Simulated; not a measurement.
# SiH4 (silane) at SVWN5(a = 0.4)/def2-TZVP (accuracy low, exact exchange 0.4)

Aim: the adiabatic singlet–triplet gap of SiH4 (silane) at SVWN5(a = 0.4)/def2-TZVP (accuracy low, exact exchange 0.4), from 2 runs. 

The calculation is run with an electronic-structure code.

4 further runs of the same task are left out: 2 that didn't finish, 2 set aside as unsound or not needed.

**Experimental background.**

All values here are for the gas-phase molecule and come from reference works, so they suit general comparison rather than fine tests. The Si–H bond length is given as 1.480 ± 0.005 Å [3], with 1.479 Å [1] and 1.481 Å [2] beside it.

The vibrational fundamentals include the symmetric stretch ν₁ (a₁) at 2187.0 cm⁻¹, the antisymmetric stretch ν₃ (t₂) at 2190.6 cm⁻¹ and the bend ν₄ (t₂) at 914.2 cm⁻¹ [7]. Anharmonicity puts the observed stretches roughly 80 cm⁻¹ below harmonic frequencies, far more than the gap between the two.

The standard enthalpy of formation of the gas is 34.3 kJ/mol [4]; another compilation gives 8.2 kcal/mol at 298.15 K [6], which is the same value within rounding. Relative to a static reaction energy from solid silicon and H₂, zero-point motion raises the enthalpy by about 20 kJ/mol, and thermal terms at room temperature lower it by about 10 kJ/mol.

The first ionisation energy is 11.00 ± 0.02 eV [10]. This corresponds to the adiabatic threshold; vertical ionisation lies more than 1 eV higher, because the cation distorts strongly from the tetrahedral shape.

For the Si 2p core level, Rydberg series limits in soft X-ray absorption lie at 107.2 eV (2p₃/₂) and 107.8 eV (2p₁/₂) [9]. The difference of 0.6 eV is the spin-orbit splitting. Photoelectron spectroscopy gives a Si 2p binding energy of 107.1 eV [12], slightly below both limits.

Gas-kinetic measurements give Arrhenius activation energies for hydrogen abstraction. For attack by CF₃ they are 4.9 kcal/mol with SiH₄ and 6.0 kcal/mol with SiD₄; for CH₃ they are 6.9 and 8.2 kcal/mol [8]. Deuteration thus raises the activation energy by 1.1 and 1.3 kcal/mol, in the direction expected from the lower zero-point energy of the Si–D bond. These are fitted rate parameters, not classical barrier heights.

The remaining values are less secure. The bend ν₂ (e) is listed at 974.6 cm⁻¹ [7], a little above the usual value of about 970 cm⁻¹. Stretching frequencies of 2180 cm⁻¹ (symmetric) and 2183 cm⁻¹ (antisymmetric) [1] are old and several cm⁻¹ too low. A formation enthalpy of 30.54 kJ/mol [5] is likewise an older figure, below the now usual 34 kJ/mol. The average dipole polarizability of 5.44 × 10⁻²⁴ cm³ [11] is unusually high, the usual value being about 4.8 × 10⁻²⁴ cm³.

Sources

[1] a printed reference work, on XH stretching frequencies of simple hydrides
[2] a printed reference work, on equilibrium geometries of small hydride molecules
[3] a printed reference work, on bond lengths and angles of inorganic molecules
[4] a printed reference work, on standard thermodynamic data of inorganic substances
[5] a printed reference work, on standard thermochemical data of inorganic and organic substances
[6] a printed reference work, on standard thermochemical properties of inorganic compounds
[7] a printed reference work, on vibrational frequencies of small polyatomic molecules
[8] a printed reference work, on gas-phase hydrogen abstraction by radicals from silanes
[9] a printed reference work, on synchrotron absorption and photoionization spectroscopy of molecules
[10] a printed reference work, on ionisation energies of gas-phase atoms and small molecules
[11] a printed reference work, on average electric dipole polarizabilities of molecules
[12] a printed reference work, on core-level binding energies from photoelectron spectroscopy

This is context; the session makes no direct comparison.

## Step 1: The molecule

The species is SiH4 (5 atoms), meant as a singlet with charge 0. As SMILES, `[SiH4]`. The coordinates come from a PBE0-D4/def2-TZVP relaxation. The run starts from this shape.

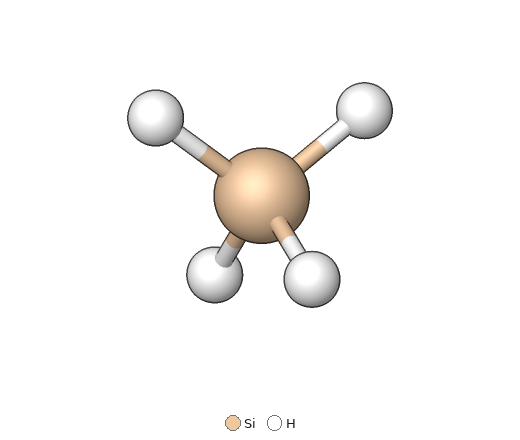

Viewed from a chosen angle; silicon light orange, hydrogen white.

## Step 2: A geometry optimisation at SVWN5(a = 0.4)/def2-TZVP (accuracy low, exact exchange 0.4)

Input file input.yaml:

```yaml
crystal:
  periodic: [false, false, false]
  atoms:
    - {symbol: Si, position_ang: [-0.000000, 0.000000, -0.000100]}
    - {symbol: H, position_ang: [0.967600, -0.688400, 0.890900]}
    - {symbol: H, position_ang: [-1.331000, 0.044900, 0.656000]}
    - {symbol: H, position_ang: [-0.105100, -0.740300, -1.282600]}
    - {symbol: H, position_ang: [0.468500, 1.383800, -0.264200]}
basis:
  gaussian:
    orbitals: def2-TZVP
total_charge: 0
hamiltonian:
  xc: {name: SVWN5, exx: 0.4}
accuracy: low
scf:
  lower_state_search: light
relax: {}
output: {orbitals: {seedname: orbitals}}
```

The run is started by

```sh
$ dft run input.yaml --threads 1 --pin off --max-ram 2610MiB --events-out events.jsonl --progress --plain --runs-dir runs
```

The log of the run (excerpt; [...] marks lines left out):

```text
Warning: RAYON_NUM_THREADS=1 ignored (pool sized by the plan → 1); use --threads N
[...]
Functional definition: unnamed
[...]
454 factors; their error is unknown
[...]
mean field -7929.59643583 eV, -291.4072941434 hartree, gradient 2.1e-6 eV, S^2 0.000000; 0 other end points of the search recorded, 0 dependent functions left out
[...]
reference -7929.59646077 eV, -291.4072950597 hartree; 9, 9 occupied and 52, 52 virtual orbitals, 454 factors
relax step   1: F+E_penalty+E_count = -7929.59643583 eV  Δ(F+E_penalty+E_count) = +0.000e0 eV  max|allowed force component| = 1.442e-1 eV/Å  Δτ_max = 0.0000 Å  (19 SCF iters, accepted)
[...]
relax step   2: F+E_penalty+E_count = -7929.59882551 eV  Δ(F+E_penalty+E_count) = -2.390e-3 eV  max|allowed force component| = 3.382e-2 eV/Å  Δτ_max = 0.0063 Å  (21 SCF iters, accepted)
[...]
relax step   3: F+E_penalty+E_count = -7929.59896246 eV  Δ(F+E_penalty+E_count) = -1.370e-4 eV  max|allowed force component| = 2.290e-4 eV/Å  Δτ_max = 0.0019 Å  (15 SCF iters, accepted)
454 factors; their error is unknown
[...]
mean field -7929.59896246 eV, -291.4073869952 hartree, gradient 8.3e-5 eV, S^2 0.000000; 1 other end points of the search recorded, 0 dependent functions left out
[...]
reference -7929.59898736 eV, -291.4073879103 hartree; 9, 9 occupied and 52, 52 virtual orbitals, 454 factors
Total energy: -7929.59898736 eV, -291.4073879103 hartree
Atom 0 at     0.000001     0.000003    -0.000016 Å, force    -0.000004    -0.000026     0.000127 eV/Å
Atom 1 at     0.962358    -0.684639     0.885970 Å, force     0.000205    -0.000118     0.000067 eV/Å
Atom 2 at    -1.323736     0.044695     0.652338 Å, force    -0.000229     0.000040     0.000006 eV/Å
Atom 3 at    -0.104515    -0.736202    -1.275529 Å, force     0.000001    -0.000007    -0.000104 eV/Å
Atom 4 at     0.465892     1.376143    -0.262763 Å, force     0.000027     0.000112    -0.000095 eV/Å
Dipole moment:     0.000001     0.000003    -0.000017 e Å
```

It took 1.6 s on 1 thread of Arm Neoverse V2, shared host.

Steps, from the record of the run:

```tsv
step	energy from the first frame kept (eV)	largest force (eV/Å)
1	0.0000	0.1547
2	-0.0024	0.0363
3	-0.0025	0.0002
```

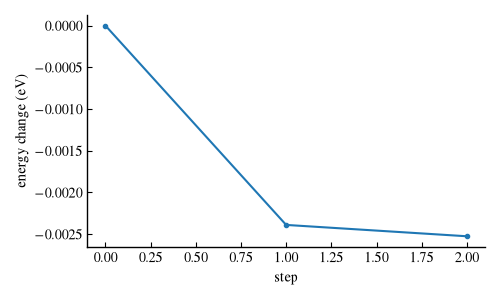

Energy along the run.

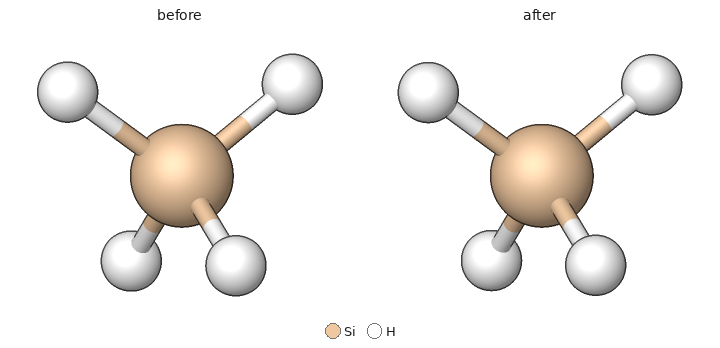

Before and after, at one scale.

After the run. Bond lengths: Si1–H2 1.476 Å, Si1–H3 1.476 Å, Si1–H4 1.476 Å, Si1–H5 1.476 Å. Angles: H2–Si1–H3 109.5°, H2–Si1–H4 109.5°, H2–Si1–H5 109.5°, H3–Si1–H4 109.5°, H3–Si1–H5 109.5°, H4–Si1–H5 109.5°.

## Step 3: The triplet, same level

Edit input.yaml of step 2 so:

```diff
@@ -11,9 +11,12 @@
     orbitals: def2-TZVP
-total_charge: 0
+accuracy: low
 hamiltonian:
   xc: {name: SVWN5, exx: 0.4}
-accuracy: low
+relax: {}
 scf:
   lower_state_search: light
-relax: {}
+magnetization:
+  spin_polarized: true
+  initial_magnetization: 2
+total_charge: 0
 output: {orbitals: {seedname: orbitals}}
```

The run is started by

```sh
$ dft run input.yaml --threads 1 --pin off --max-ram 2610MiB --events-out events.jsonl --progress --plain --runs-dir runs
```

The log of the run:

```text
Warning: RAYON_NUM_THREADS=1 ignored (pool sized by the plan → 1); use --threads N
[... 5 lines left out ...]
454 factors; their error is unknown
[... 17 lines left out ...]
454 factors; their error is unknown
[... 12 lines left out ...]
454 factors; their error is unknown
[... 11 lines left out ...]
454 factors; their error is unknown
[... 11 lines left out ...]
454 factors; their error is unknown
[... 12 lines left out ...]
454 factors; their error is unknown
[... 5 lines left out ...]
454 factors; their error is unknown
[... 5 lines left out ...]
454 factors; their error is unknown
[... 5 lines left out ...]
454 factors; their error is unknown
[... 5 lines left out ...]
454 factors; their error is unknown
[... 5 lines left out ...]
454 factors; their error is unknown
[... 3 lines left out ...]
Total energy: -7925.25603864 eV, -291.2477874887 hartree
[... 5 lines left out ...]
Dipole moment:     0.002736    -0.000031    -0.001462 e Å
```

It took 11 s on 1 thread of Arm Neoverse V2, shared host.

Step by step:

```tsv
step	energy from the first frame kept (eV)	largest force (eV/Å)
1	0.0000	9.1749
2	-1.8951	6.0564
3	-3.1373	3.7484
4	-3.8736	2.1617
5	-4.1987	0.7061
6	-4.3211	0.3345
7	-4.3858	0.1841
8	-4.4199	0.1744
9	-4.4377	0.0817
10	-4.4442	0.0223
11	-4.4464	0.0186
12	-4.4470	0.0183
13	-4.4461	0.1121
14	-4.4471	0.0131
15	-4.4472	0.0085
```

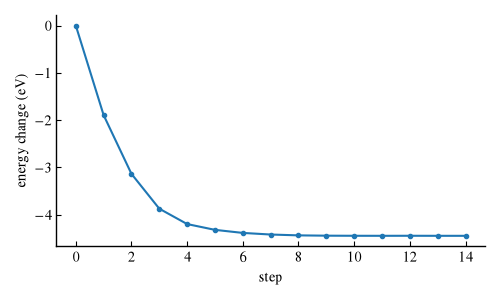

Energy along the run.

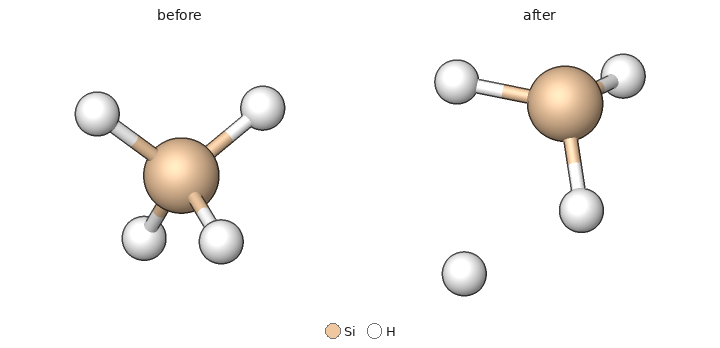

Before and after, at one scale.

After the run. Bond lengths: Si1–H2 1.478 Å, Si1–H4 1.477 Å, Si1–H5 1.477 Å. Angles: H2–Si1–H4 111.1°, H2–Si1–H5 111.1°, H4–Si1–H5 111.1°.

## Step 4: Results

Level: SVWN5(a = 0.4)/def2-TZVP (accuracy low, exact exchange 0.4).

| quantity | value |
| --- | --- |
| singlet: total energy at the end | -291.40739 Eh |
| singlet: dipole moment | 0.00 D |
| singlet: HOMO energy | -10.86 eV |
| singlet: LUMO energy | 1.36 eV |
| singlet: HOMO–LUMO gap | 12.22 eV |
| triplet: total energy at the end | -291.24779 Eh |
| triplet: dipole moment | 0.01 D |
| triplet: HOMO energy (highest over α and β) | -7.09 eV |
| triplet: LUMO energy (lowest over α and β) | -2.79 eV |
| triplet: ⟨S²⟩ | 2.002 |
| adiabatic energy of the triplet above the singlet (no zero-point term) | 4.343 eV |

The adiabatic energy of the triplet above the singlet (no zero-point term) is 4.34 eV (100 kcal/mol). The second species lost a bond as it relaxed, so this leads to another structure. The optimisation (singlet) took 2 steps and changed the energy by -0.003 eV. The accuracy setting (singlet) is loose, so the last digits carry no meaning. The optimisation (triplet) took 14 steps and changed the energy by -4.447 eV. Bonds broke or formed on the way. The accuracy setting (triplet) is loose, so the last digits carry no meaning.
